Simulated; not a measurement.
# triplet ClF: levels of theory compared

We compute a comparison of 6 runs (U-r2SCAN0/STO-3G, U-wB97M-V/STO-3G, UPBE/STO-3G, UPBE0/STO-3G, USVWN5/STO-3G, RPA@PBE/STO-3G) of triplet ClF. 

Program for the calculation: unnamed code.

35 further runs of the same task are left out: 3 that didn't finish, 32 set aside as unsound or not needed.

**Experimental background.**

These values for the free ClF molecule come from reference works and suit a general check of a calculation better than a fine test.

The equilibrium Cl–F distance is given as $1.63$ Å [4], and a second compilation has $1.6281$ Å [5]. The two agree on rounding, and the equilibrium distance can be set directly beside a computed energy minimum.

For the bond dissociation energy, the compiled values are $61.0$ kcal/mol at 298 K [1], $60.5$ kcal/mol [2] and $60.3$ kcal/mol [3], a span of $0.7$ kcal/mol. A static bond energy computed without spin-orbit coupling lies above the 0 K dissociation energy by roughly 2 kcal/mol, about half of it zero-point energy and half the spin-orbit lowering of the free atoms, while the 298 K enthalpy is itself roughly 1 kcal/mol above the 0 K value.

The formation enthalpies agree less well. At 298 K one compilation gives $-13.5$ kcal/mol [10] and another $-50.3$ kJ/mol [11], or about $-12$ kcal/mol; an old value for 0 K is $-12.12 \pm 0.6$ kcal/mol [9]. The quantity hardly changes between these temperatures, so all three can be compared. Taken with the well-known enthalpies of the free atoms, the 298 K bond energy implies about $-13$ kcal/mol, which favours the more negative figure; the other two are doubtful.

The dipole moment is $0.88$ D [4] or $0.89$ D [6], which tests the magnitude of a computed dipole to about a hundredth of a debye.

The quadrupole coupling constant $eqQ$ of $^{35}$Cl is $-146.0$ MHz [8], and the same magnitude appears unsigned in another compilation [7]. A computed field gradient at chlorine must first be converted with a nuclear quadrupole moment, whose adopted value affects the comparison.

Sources

[1] a printed reference work, on bond dissociation energies of gaseous molecules
[2] a printed reference work, on bond properties of heteronuclear diatomic molecules
[3] a printed reference work, on bond lengths and energies of heteronuclear diatomics
[4] a printed reference work, on bond lengths and dipole moments of small molecules
[5] a printed reference work, on bond force constants and lengths of diatomic molecules
[6] a printed reference work, on preparation and properties of halogen fluorides
[7] a printed reference work, on nuclear quadrupole coupling in diatomic halides
[8] a printed reference work, on nuclear quadrupole coupling constants in molecules
[9] a printed reference work, on enthalpies of formation of small gas molecules
[10] a printed reference work, on thermodynamic properties of gaseous interhalogen compounds
[11] a printed reference work, on standard thermodynamic properties of inorganic substances

The runs below aren't set against these values.

### 1 The system as given

ClF: 2 atoms, total charge 0, spin state triplet. SMILES of the parent species: `FCl`. Geometry: relaxed at GFN2-xTB. That shape belongs to the parent species and isn't relaxed for this state.

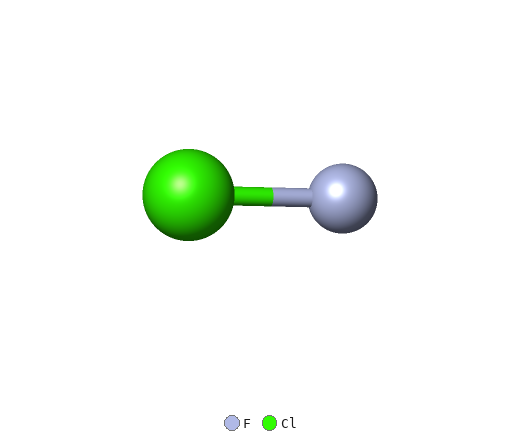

The structure, seen from a chosen angle (fluorine light blue, chlorine green).

### 2 A single-point energy at U-r2SCAN0/STO-3G (run 1)

job.yaml reads:

```yaml
crystal:
  periodic: [false, false, false]
  atoms:
    - {symbol: F, position_ang: [0.000000, 0.000000, 0.000000]}
    - {symbol: Cl, position_ang: [0.000000, 0.000000, 1.682250]}
basis:
  gaussian: {orbitals: STO-3G}
hamiltonian: {xc: {name: r2SCAN0}}
accuracy: high
magnetization: {spin_polarized: true, initial_magnetization: 2}
```

Command:

```sh
$ dft run job.yaml --threads 1 --pin off --max-ram 2610MiB --events-out events.jsonl --progress --plain --runs-dir runs
```

Log:

```text
Warning: RAYON_NUM_THREADS=1 ignored (pool sized by the plan → 1); use --threads N
Functional definition: r2SCAN0
  name "r2SCAN0"
  parameter a = 0.25
  parameter k0 = 0.174
  parameter k1 = 0.065
  parameter a1 = 4.9479
  exchange = (1 - a)*r2scan_x(k0 = k0, k1 = k1, a1 = a1) + a*exact_x
  correlation = r2scan_c
221 factors; integrals over basis functions are off by at most 3.3e-8 eV
mean field evaluation 1: about -15056.8287 eV, gradient 7.1e0 eV
mean field evaluation 2: about -15055.9024 eV, gradient 1.1e1 eV
mean field evaluation 4: about -15057.4528 eV, gradient 5.4e-2 eV
mean field evaluation 8: about -15057.4944 eV, gradient 1.4e-4 eV
mean field evaluation 16: about -15057.4944 eV, gradient 2.9e-8 eV
mean field -15057.49439270 eV, -553.3527125953 hartree, gradient 2.9e-8 eV, S^2 2.000000; 0 other end points of the search recorded, 0 dependent functions left out
reference -15057.49439288 eV, -553.3527126021 hartree; 14, 12 occupied and 0, 2 virtual orbitals, 221 factors
Total energy: -15057.49439288 eV, -553.3527126021 hartree
```

It took 2.4 s on 1 thread of Arm Neoverse V1, shared host; peak memory 0.16 GiB.

### 3 The energy at U-wB97M-V/STO-3G (run 2)

molecule.yaml reads:

```yaml
crystal:
  periodic: [false, false, false]
  atoms:
    - {symbol: F, position_ang: [0.000000, 0.000000, 0.000000]}
    - {symbol: Cl, position_ang: [0.000000, 0.000000, 1.682250]}
basis:
  gaussian:
    orbitals: STO-3G
hamiltonian:
  xc: {name: wB97M-V}
magnetization:
  spin_polarized: true
  initial_magnetization: 2
accuracy: high
```

Command:

```sh
$ dft run molecule.yaml --threads 1 --pin off --max-ram 2610MiB --events-out events.jsonl --progress --plain --runs-dir runs
```

Log:

```text
Warning: RAYON_NUM_THREADS=1 ignored (pool sized by the plan → 1); use --threads N
Functional definition: wB97M-V
  name "wB97M-V"
  parameter omega = 0.3/bohr
  parameter cx = 0.15
  parameter cx01 = 1.007
  parameter cx10 = 0.259
  parameter css00 = 0.443
  parameter css04 = -1.437
  parameter css10 = -4.535
  parameter css20 = -3.390
  parameter css43 = 4.278
  parameter cos00 = 1.000
  parameter cos10 = 1.358
  parameter cos20 = 2.924
  parameter cos21 = -8.812
  parameter cos60 = -1.390
  parameter cos61 = 9.142
  parameter b = 6.0
  parameter c = 0.01
  gx(w, u) = 1 - cx + cx01*u + cx10*w
  gss(w, u) = css00 + css04*u^4 + css10*w + css20*w^2 + css43*w^4*u^3
  gos(w, u) = cos00 + cos10*w + (cos20 + cos21*u)*w^2 + (cos60 + cos61*u)*w^6
  exchange = spin_sum(e_x_unif_sr(omega)*gx(b97_w, b97_u_x)) + cx*exact_x_sr(omega) + exact_x_lr(omega)
  correlation = spin_sum(e_c_pw_mod_same_spin*gss(b97_w, b97_u_same))
      + integral(e_c_pw_mod_opposite_spin*gos(b97_w_opposite, b97_u_opposite)) + vv10(b, c)
221 factors; integrals over basis functions are off by at most 3.3e-8 eV
88 factors; integrals over basis functions are off by at most 6.7e-10 eV
mean field evaluation 1: about -15058.8058 eV, gradient 7.0e0 eV
mean field evaluation 2: about -15059.1632 eV, gradient 4.6e0 eV
mean field evaluation 4: about -15059.3855 eV, gradient 8.4e-2 eV
mean field evaluation 8: about -15059.4105 eV, gradient 3.1e-3 eV
mean field evaluation 16: about -15059.4105 eV, gradient 5.0e-8 eV
mean field -15059.41052903 eV, -553.4231293068 hartree, gradient 1.1e-8 eV, S^2 2.000000; 0 other end points of the search recorded, 0 dependent functions left out
reference -15059.41053007 eV, -553.4231293450 hartree; 14, 12 occupied and 0, 2 virtual orbitals, 221 factors
Total energy: -15059.41053007 eV, -553.4231293450 hartree
```

Wall time 11 s (1 thread of Arm Neoverse V1, shared host); peak memory 0.31 GiB.

Run 3 isn't shown in full; the table further down has it.

### 4 A single-point energy at UPBE0/STO-3G (run 4)

input.yaml reads:

```yaml
crystal:
  periodic: [false, false, false]
  atoms:
    - {symbol: F, position_ang: [0.000000, 0.000000, 0.000000]}
    - {symbol: Cl, position_ang: [0.000000, 0.000000, 1.682250]}
basis:
  gaussian:
    orbitals: STO-3G
hamiltonian:
  xc: pbe0
accuracy: high
magnetization:
  spin_polarized: true
  initial_magnetization: 2
```

Command:

```sh
$ dft run input.yaml --threads 1 --pin off --max-ram 2610MiB --events-out events.jsonl --progress --plain --runs-dir runs
```

Log:

```text
Warning: RAYON_NUM_THREADS=1 ignored (pool sized by the plan → 1); use --threads N
Functional definition: PBE0
  name "PBE0"
[... 1 set-up line as earlier in the session ...]
  parameter kappa = 0.804
  parameter beta = 0.06672455060314922
  exchange = (1 - a)*pbe_x(kappa = kappa, mu = beta*pi^2/3) + a*exact_x
  correlation = pbe_c(beta = beta)
221 factors; integrals over basis functions are off by at most 3.3e-8 eV
mean field evaluation 1: about -15051.4896 eV, gradient 8.2e0 eV
mean field evaluation 2: about -15049.6813 eV, gradient 1.5e1 eV
mean field evaluation 4: about -15052.3489 eV, gradient 3.1e-2 eV
mean field evaluation 8: about -15052.3906 eV, gradient 1.2e-4 eV
mean field evaluation 16: about -15052.3906 eV, gradient 3.7e-8 eV
mean field -15052.39061084 eV, -553.1651520714 hartree, gradient 3.7e-8 eV, S^2 2.000000; 0 other end points of the search recorded, 0 dependent functions left out
reference -15052.39061151 eV, -553.1651520961 hartree; 14, 12 occupied and 0, 2 virtual orbitals, 221 factors
Total energy: -15052.39061151 eV, -553.1651520961 hartree
```

It took 0.84 s on 1 thread of Arm Neoverse V1, shared host; peak memory 0.098 GiB.

Run 5 isn't shown in full; the table further down has it.

### 5 The energy at RPA@PBE/STO-3G (run 6)

run.yaml reads:

```yaml
basis:
  gaussian: {orbitals: STO-3G}
crystal:
  periodic: [false, false, false]
  atoms:
    - {symbol: F, position_ang: [0.000000, 0.000000, 0.000000]}
    - {symbol: Cl, position_ang: [0.000000, 0.000000, 1.682250]}
magnetization: {spin_polarized: true, initial_magnetization: 2}
hamiltonian: {xc: pbe}
correlation: {method: rpa, frozen_orbitals: {Cl: 5, F: 1}}
accuracy: high
```

Command:

```sh
$ dft run run.yaml --threads 1 --pin off --max-ram 2610MiB --events-out events.jsonl --progress --plain --runs-dir runs
```

Log:

```text
Warning: RAYON_NUM_THREADS=1 ignored (pool sized by the plan → 1); use --threads N
Functional definition: PBE
  name "PBE"
[... 2 set-up lines as earlier in the session ...]
  exchange = pbe_x(kappa = kappa, mu = beta*pi^2/3)
[... 1 set-up line as earlier in the session ...]
221 factors; integrals over basis functions are off by at most 3.3e-8 eV
mean field evaluation 1: about -15048.3857 eV, gradient 1.1e1 eV
mean field evaluation 2: about -15048.3809 eV, gradient 1.1e1 eV
mean field evaluation 4: about -15050.1006 eV, gradient 2.5e0 eV
mean field evaluation 8: about -15050.1759 eV, gradient 2.0e-1 eV
mean field evaluation 16: about -15050.1739 eV, gradient 2.7e-7 eV
mean field evaluation 32: about -15050.1739 eV, gradient 2.8e-2 eV
mean field -15050.17391218 eV, -553.0836898984 hartree, gradient 8.7e-9 eV, S^2 2.000000; 2 other end points of the search recorded, 0 dependent functions left out
6 core orbitals not correlated: weight in the atoms' cores, before any rotation towards them, 1.000 or more for the frozen orbitals, at most 0.000 for the correlated occupied ones
reference -15031.40193941 eV, -552.3938326233 hartree; 8, 6 occupied and 0, 2 virtual orbitals, 221 factors
Total energy: -15034.19311041 eV, -552.4964062654 hartree
```

It took 1.6 s on 1 thread of Arm Neoverse V1, shared host; peak memory 0.1 GiB.

### 6 Overview of the runs

| run | level | frozen core orbitals | energy (Eh) | ⟨S²⟩ | wall time |
| --- | --- | --- | --- | --- | --- |
| 1 | U-r2SCAN0/STO-3G | – | -553.352713 | 2.000 | 2.4 s |
| 2 | U-wB97M-V/STO-3G | – | -553.423129 | 2.000 | 11 s |
| 3 | UPBE/STO-3G | – | -553.083690 | 2.000 | 1.4 s |
| 4 | UPBE0/STO-3G | – | -553.165152 | 2.000 | 0.84 s |
| 5 | USVWN5/STO-3G | – | -551.196638 | 2.000 | 1.1 s |
| 6 | RPA@PBE/STO-3G | 6 | -552.496406 | 2.000 | 1.6 s |

### 7 Summary of results

```
                                quantity          value
                     run 6: total energy  -552.49641 Eh
 run 6: RPA correlation energy (valence)     -102.6 mEh
run 6: ⟨S²⟩ of the reference determinant          2.000
```

In words: Totals of different functionals can't be ranked against each other. In runs 1, 2, 3, 4, 5, 6 the basis is minimal, so the values are rough. All runs together took 18 s, the longest 11 s.
